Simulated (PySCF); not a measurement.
**NaLi (SMILES [Li][Na]) at PBE/cc-pVTZ**

What is the vertical ionisation energy of NaLi at PBE/cc-pVTZ? The job is set up through a Python script.

Program for the calculation: PySCF 2.14.0.

4 further runs of the same task are left out: 4 set aside as unsound or not needed. Runs told in other sessions of the task aren't counted.

**What is known from experiment.**

LiNa, the free gas-phase molecule: measured properties

Q: How long is the bond?
A: A compiled Li–Na distance is 2.885 Å [7]. Another reference work gives rₑ = 2.81 Å for the X ¹Σ⁺ ground state [6], an old value that is too short beside the usual 2.89 Å. Its rotational constant, Bₑ = 0.396 cm⁻¹ [6], corresponds to the same short bond and is likewise doubtful; the usual value is near 0.376 cm⁻¹.

Q: What is the vibrational frequency?
A: The compiled spectroscopic ωₑ of the ground state is 257.0 cm⁻¹ [6]. This is already a harmonic constant, so it can be set beside a calculated harmonic frequency without an anharmonic correction.

Q: How strongly is the molecule bound?
A: Compiled energies for dissociation are 0.91 eV [2][3] and 86.6 ± 6.3 kJ/mol [4], which agree within the stated uncertainty. The 0.91 eV figure is an older one, slightly above the modern zero-kelvin value. Zero-point energy puts a zero-kelvin dissociation energy about 0.016 eV below the calculated well depth; at room temperature, to which the value in [2] refers, thermal terms of about 0.03 eV act the other way.

Q: What energy is needed to ionise it?
A: The compiled first ionisation energy is 5.05 ± 0.04 eV [1].

Q: What are its electric properties?
A: The compiled dipole moment is 0.463 D [5]. The average ground-state polarizability is 40 × 10⁻²⁴ cm³ [8], an old value better suited to a general check than to a fine test.

Sources

[1] a printed reference work, on gas-phase ionization energies and ion heats of formation
[2] a printed reference work, on covalent bonding in s-state diatomic molecules
[3] a printed reference work, on covalent bonding in simple diatomic molecules
[4] a printed reference work, on dissociation energies of small intermetallic molecules
[5] a printed reference work, on electric dipole moments of small molecules
[6] a printed reference work, on spectroscopic constants of diatomic molecules
[7] a printed reference work, on bond lengths in diatomic and molecular halides and metals
[8] a printed reference work, on average electric dipole polarizabilities of molecules

This is context; the session makes no direct comparison.

### 1 Starting point

NaLi: 2 atoms, total charge 0, spin state singlet. SMILES: `[Li][Na]`. Geometry: the measured bond length.

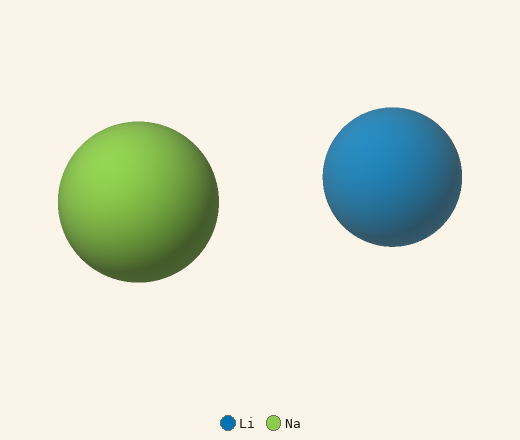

Viewed from a chosen angle; lithium blue, sodium green.

### 2 The energy at PBE/cc-pVTZ

File calc.py:

```python
# lithium sodium
from pyscf import gto, dft

mol = gto.Mole()
mol.atom = 'Li 0.000000 0.000000 0.000000; Na 0.000000 0.000000 2.810000'
mol.max_memory = 1860
mol.verbose = 3
mol.basis = 'cc-pvtz'
mol.build()

mf = dft.RKS(mol)
mf.xc = 'pbe'
mf.conv_tol = 1e-10
mf.grids.level = 5
mf.kernel()
if not mf.converged:
    mf = mf.newton().run(mf.mo_coeff, mf.mo_occ)

etot = mf.e_tot
print(f'total energy: {etot:.8f} hartree')
```

Launch:

```
OMP_NUM_THREADS=1 python calc.py
```

Output:

```text
converged SCF energy = -169.656289734601
total energy: -169.65628973 hartree
```

Run time: 2.6 s. Hardware: 1 thread of Arm Neoverse V2, shared host; peak memory 0.29 GiB.

### 3 The doublet cation, same level

File job.py:

```python
from pyscf import gto, dft

mol = gto.M(
    atom='Li 0.000000 0.000000 0.000000; Na 0.000000 0.000000 2.810000',
    charge=1,
    max_memory=1860,
    verbose=3,
    spin=1,
    basis='cc-pvtz',
)

mf = dft.UKS(mol, xc='pbe')
mf.conv_tol = 1e-10
mf.grids.level = 5
mf.kernel()
if not mf.converged:
    mf = mf.newton().run(mf.mo_coeff, mf.mo_occ)

etot = mf.e_tot
print('E(%s) = %.9f' % ('PBE', etot))
```

Launch:

```
OMP_NUM_THREADS=1 python job.py
```

Output:

```text
converged SCF energy = -169.463697916486  <S^2> = 0.75001667  2S+1 = 2.0000167
E(PBE) = -169.463697916
```

Run time: 3.9 s. Hardware: 1 thread of Arm Neoverse V2, shared host; peak memory 0.31 GiB.

### 4 Outcome

Level: PBE/cc-pVTZ.

| quantity | value |
| --- | --- |
| singlet NaLi: total energy | -169.65629 Eh |
| singlet NaLi: dipole moment | 0.18 D |
| singlet NaLi: HOMO energy | -3.20 eV |
| singlet NaLi: LUMO energy | -1.79 eV |
| singlet NaLi: HOMO–LUMO gap | 1.41 eV |
| doublet cation: total energy | -169.46370 Eh |
| doublet cation: HOMO energy (highest over α and β) | -8.60 eV |
| doublet cation: LUMO energy (lowest over α and β) | -6.76 eV |
| doublet cation: ⟨S²⟩ | 0.750 |
| vertical ionisation energy (to the doublet cation) | 5.241 eV |

In words: The vertical ionisation energy comes to 5.24 eV (121 kcal/mol). The negative HOMO energy of the first species, 3.20 eV, lies 2.04 eV below that difference.
